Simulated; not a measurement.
**SOF2: energies up the ladder**

Wanted for SOF2: energies up the ladder.

Computed with an electronic-structure code (the levels named in each step, unless a step's input says otherwise).

**Experimental background.**

Rotational spectroscopy of the gas gives, in the A-reduction, $A = 8614.8$ MHz, $B = 8356.95$ MHz and $C = 4952.94$ MHz, as compiled in a reference work [4]. These constants include vibrational averaging, which usually leaves them a few tenths of a percent below those of the static equilibrium structure. That difference far exceeds the last digits quoted, so a calculation without vibrational corrections should not be judged by them.

The molecule is pyramidal, with sulfur at the apex. Compiled bond lengths are $141.2$ pm for S–O [1] and $1.585 \pm 0.005$ Å for S–F [2]. The F–S–O angle is $106.8^\circ$ [1] and the F–S–F angle $92.8 \pm 1^\circ$ [2]. A rigid molecule built from these four values, with the most abundant isotopes, reproduces the three rotational constants to roughly $0.1\,\%$. This shows that the figures are mutually consistent, but not that they are independent.

The total dipole moment is $1.63$ D, also a compiled value [3]. By symmetry it lies in the mirror plane that contains the S–O bond.

The F 1s binding energy depends most on an outside calibration. Gas-phase photoelectron spectroscopy with Mg K$\alpha$ radiation puts it at $693.6$ eV, on a scale where F 1s of CHF$_3$ lies at $694.4$ eV [5]. Any revision of that reference moves the value equally. A Hartree–Fock orbital energy omits the relaxation around the core hole and so overestimates the binding energy.

Sources

[1] a printed reference work, on bond angles and electron pair repulsion in molecules
[2] a printed reference work, on bond lengths and angles of inorganic molecules
[3] a printed reference work, on dielectric and dipole properties of inorganic substances
[4] a printed reference work, on rotational and centrifugal distortion constants of asymmetric rotors
[5] a printed reference work, on fluorine core-level binding energies from photoelectron spectroscopy

The values used for the comparison:

From a printed reference work, monograph, for the gas of F2OS: rotational constant 4952.94 MHz.

A printed reference work, data compilation reports, for the gas of F2OS: dipole moment 1.63 D.

The results are compared with them further down.

**1. The starting structure**

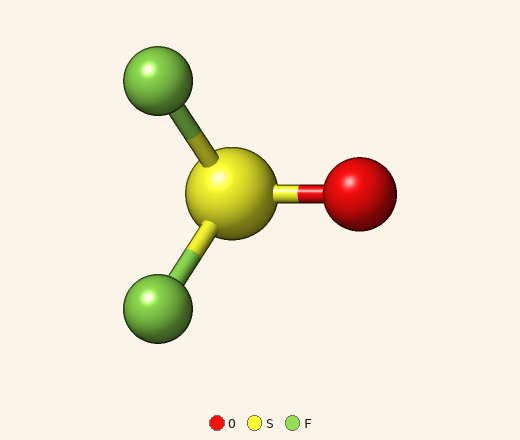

Start, viewed from a chosen angle; oxygen red, sulfur yellow, fluorine green.

As a file:

```xyz
4

O     1.3898   -0.1553   -0.3440
S     0.2116   -0.0102    0.4167
F    -0.6390    1.2667   -0.2406
F    -0.8885   -1.1187   -0.1729
```

**2. A rough first relaxation, PBE-D4/def2-SVP**

This run stands in another session on the same molecule. It ended at:

```xyz
4

O     1.4164   -0.1583   -0.3530
S     0.1854   -0.0076    0.4168
F    -0.6390    1.2687   -0.2363
F    -0.8890   -1.1203   -0.1684
```

**3. Relaxation, PBE0-D4/def2-TZVPP**

This run stands in another session on the same molecule. It ended at:

```xyz
4

O     1.3672   -0.1529   -0.3478
S     0.1736   -0.0067    0.4051
F    -0.6137    1.2164   -0.2316
F    -0.8533   -1.0743   -0.1665
```

**4. Frequencies, PBE0-D4/def2-TZVPP**

The input, input.yaml:

```yaml
crystal:
  periodic: [false, false, false]
  atoms:
    - { symbol: O, position_ang: [1.3672037, -0.15294297, -0.34783049] }
    - { symbol: S, position_ang: [0.17362367, -0.00667098, 0.40511105] }
    - { symbol: F, position_ang: [-0.61365696, 1.2164462, -0.2316077] }
    - { symbol: F, position_ang: [-0.85334041, -1.07428224, -0.16654285] }
basis:
  gaussian: { orbitals: def2-TZVPP }
hamiltonian:
  xc: pbe0
  dispersion: d4
phonons: {}
```

Launch:

```sh
> dft run input.yaml --threads 4 --pin off --max-ram 10240MiB --backend cpu --events-out ev --progress --plain --runs-dir out
```

The log of the run, shortened:

```text
Warning: RAYON_NUM_THREADS=4 ignored (pool sized by the plan → 4); use --threads N
[...]
Functional definition: PBE0
[...]
778 factors; their error is unknown
[...]
mean field -18308.58217156 eV, -672.8279848019 hartree, gradient 1.9e-5 eV, S^2 0.000000; 0 other end points of the search recorded, 0 dependent functions left out
[...]
reference -18308.58218598 eV, -672.8279853322 hartree; 21, 21 occupied and 114, 114 virtual orbitals, 778 factors
[...]
778 factors; their error is unknown
mean field -18308.58200084 eV, -672.8279785281 hartree, gradient 1.5e-6 eV, S^2 0.000000; 0 other end points of the search recorded, 0 dependent functions left out
[...]
reference -18308.58201527 eV, -672.8279790586 hartree; 21, 21 occupied and 114, 114 virtual orbitals, 778 factors
[...]
778 factors; their error is unknown
[...]
mean field -18308.58199579 eV, -672.8279783426 hartree, gradient 1.5e-6 eV, S^2 0.000000; 0 other end points of the search recorded, 0 dependent functions left out
[...]
reference -18308.58201021 eV, -672.8279788726 hartree; 21, 21 occupied and 114, 114 virtual orbitals, 778 factors
[...]
778 factors; their error is unknown
mean field -18308.58212576 eV, -672.8279831188 hartree, gradient 1.5e-6 eV, S^2 0.000000; 0 other end points of the search recorded, 0 dependent functions left out
[...]
reference -18308.58214018 eV, -672.8279836490 hartree; 21, 21 occupied and 114, 114 virtual orbitals, 778 factors
[...]
778 factors; their error is unknown
[...]
reference -18308.58213178 eV, -672.8279833404 hartree; 21, 21 occupied and 114, 114 virtual orbitals, 778 factors
[...]
778 factors; their error is unknown
mean field -18308.58211308 eV, -672.8279826530 hartree, gradient 1.5e-6 eV, S^2 0.000000; 0 other end points of the search recorded, 0 dependent functions left out
[...]
reference -18308.58212751 eV, -672.8279831833 hartree; 21, 21 occupied and 114, 114 virtual orbitals, 778 factors
[...]
778 factors; their error is unknown
mean field -18308.58214952 eV, -672.8279839921 hartree, gradient 1.3e-6 eV, S^2 0.000000; 0 other end points of the search recorded, 0 dependent functions left out
[...]
reference -18308.58216395 eV, -672.8279845224 hartree; 21, 21 occupied and 114, 114 virtual orbitals, 778 factors
[...]
778 factors; their error is unknown
mean field -18308.58215051 eV, -672.8279840287 hartree, gradient 1.5e-6 eV, S^2 0.000000; 0 other end points of the search recorded, 0 dependent functions left out
[...]
reference -18308.58216494 eV, -672.8279845589 hartree; 21, 21 occupied and 114, 114 virtual orbitals, 778 factors
Total energy: -18308.63402284 eV, -672.8298903015 hartree
Atom 0 at     1.367204    -0.152943    -0.347830 Å, force    -0.001844     0.000194     0.000051 eV/Å
Atom 1 at     0.173624    -0.006671     0.405111 Å, force    -0.000270     0.000028     0.000005 eV/Å
Atom 2 at    -0.613657     1.216446    -0.231608 Å, force     0.000992    -0.000736    -0.000010 eV/Å
Atom 3 at    -0.853340    -1.074282    -0.166543 Å, force     0.001122     0.000513    -0.000046 eV/Å
Dipole moment:    -0.121465     0.021803     0.320171 e Å
Vibrations: 373.79 394.55 532.85 760.77 826.73 1371.89 cm⁻¹, zero-point energy 0.264123 eV
```

It took 38 s on 4 threads of Intel Xeon at 2.50GHz (Skylake/Cascade Lake), shared host; peak memory 0.24 GiB.

Harmonic frequencies (cm⁻¹; negative: imaginary): 374, 395, 533, 761, 827, 1372.

**5. Single point, PBE-D4/def2-TZVPP**

input.yaml: that of step 4 with these lines changed.

```diff
@@ -10,4 +10,3 @@
 hamiltonian:
-  xc: pbe0
+  xc: pbe
   dispersion: d4
-phonons: {}
```

Launch:

```sh
> dft run input.yaml --threads 4 --pin off --max-ram 10240MiB --backend cpu --events-out ev --progress --plain --runs-dir out
```

The log of the run:

```text
Warning: RAYON_NUM_THREADS=4 ignored (pool sized by the plan → 4); use --threads N
Engine: dft, x86_64-unknown-linux-gnu
Functional definition: PBE
  parameter kappa = 0.804
  parameter beta = 0.06672455060314922
  exchange = pbe_x(kappa = kappa, mu = beta*pi^2/3)
  correlation = pbe_c(beta = beta)
747 factors; their error is unknown
mean field evaluation 1: about -18300.2456 eV, gradient 7.3e1 eV
mean field evaluation 2: about -18224.3193 eV, gradient 2.0e2 eV
mean field evaluation 4: about -18307.6512 eV, gradient 2.0e1 eV
mean field evaluation 8: about -18308.2472 eV, gradient 2.0e-1 eV
mean field evaluation 16: about -18308.2413 eV, gradient 1.6e-5 eV
mean field -18308.24133357 eV, -672.8154592369 hartree, gradient 2.1e-5 eV, S^2 0.000000; 0 other end points of the search recorded, 0 dependent functions left out
reference -18308.24135273 eV, -672.8154599413 hartree; 21, 21 occupied and 114, 114 virtual orbitals, 747 factors
Total energy: -18308.30476016 eV, -672.8177901210 hartree
```

Run time: 2.2 s. Hardware: 4 threads of Intel Xeon at 2.50GHz (Skylake/Cascade Lake), shared host; peak memory 0.14 GiB.

**6. Single point, r2SCAN-D4/def2-TZVPP**

input.yaml: that of step 5 with these lines changed.

```diff
@@ -10,3 +10,3 @@
 hamiltonian:
-  xc: pbe
+  xc: r2scan
   dispersion: d4
```

Launch:

```sh
> dft run input.yaml --threads 4 --pin off --max-ram 10240MiB --backend cpu --events-out ev --progress --plain --runs-dir out
```

The log of the run:

```text
Warning: RAYON_NUM_THREADS=4 ignored (pool sized by the plan → 4); use --threads N
[... 1 set-up line as earlier in the session ...]
Functional definition: r2SCAN
  parameter k0 = 0.174
  parameter k1 = 0.065
  parameter a1 = 4.9479
  exchange = r2scan_x(k0 = k0, k1 = k1, a1 = a1)
  correlation = r2scan_c
747 factors; their error is unknown
mean field evaluation 1: about -18308.7889 eV, gradient 6.9e1 eV
mean field evaluation 2: about -18253.6530 eV, gradient 1.7e2 eV
mean field evaluation 4: about -18315.5339 eV, gradient 1.6e1 eV
mean field evaluation 8: about -18315.8875 eV, gradient 1.7e-1 eV
mean field evaluation 16: about -18315.8814 eV, gradient 1.6e-4 eV
mean field -18315.88140105 eV, -673.0962265382 hartree, gradient 1.1e-5 eV, S^2 0.000000; 0 other end points of the search recorded, 0 dependent functions left out
reference -18315.88140599 eV, -673.0962267197 hartree; 21, 21 occupied and 114, 114 virtual orbitals, 747 factors
Total energy: -18315.89550967 eV, -673.0967450203 hartree
```

It took 3.8 s on 4 threads of Intel Xeon at 2.50GHz (Skylake/Cascade Lake), shared host; peak memory 0.17 GiB.

**7. Single point, B3LYP-D4/def2-TZVPP**

input.yaml: that of step 6 with these lines changed.

```diff
@@ -10,3 +10,3 @@
 hamiltonian:
-  xc: r2scan
+  xc: { name: B3LYP }
   dispersion: d4
```

Launch:

```sh
> dft run input.yaml --threads 4 --pin off --max-ram 10240MiB --backend cpu --events-out ev --progress --plain --runs-dir out
```

The log of the run:

```text
Warning: RAYON_NUM_THREADS=4 ignored (pool sized by the plan → 4); use --threads N
[... 1 set-up line as earlier in the session ...]
Functional definition: B3LYP
  parameter a0 = 0.2
  parameter ax = 0.72
  parameter ac = 0.81
  exchange = (1 - a0 - ax)*slater_x + ax*b88_x + a0*exact_x
  correlation = (1 - ac)*vwn_rpa_c + ac*lyp_c
759 factors; their error is unknown
mean field evaluation 1: about -18312.6916 eV, gradient 7.0e1 eV
mean field evaluation 2: about -18276.6464 eV, gradient 1.5e2 eV
mean field evaluation 4: about -18319.7480 eV, gradient 1.1e1 eV
mean field evaluation 8: about -18319.9560 eV, gradient 1.5e-1 eV
mean field evaluation 16: about -18319.9560 eV, gradient 2.0e-5 eV
mean field -18319.95601414 eV, -673.2459658076 hartree, gradient 2.0e-5 eV, S^2 0.000000; 0 other end points of the search recorded, 0 dependent functions left out
reference -18319.95617006 eV, -673.2459715374 hartree; 21, 21 occupied and 114, 114 virtual orbitals, 759 factors
Total energy: -18320.05962174 eV, -673.2497733164 hartree
```

Run time: 2.9 s. Hardware: 4 threads of Intel Xeon at 2.50GHz (Skylake/Cascade Lake), shared host; peak memory 0.22 GiB.

(Part 1 of 2 ends here.)
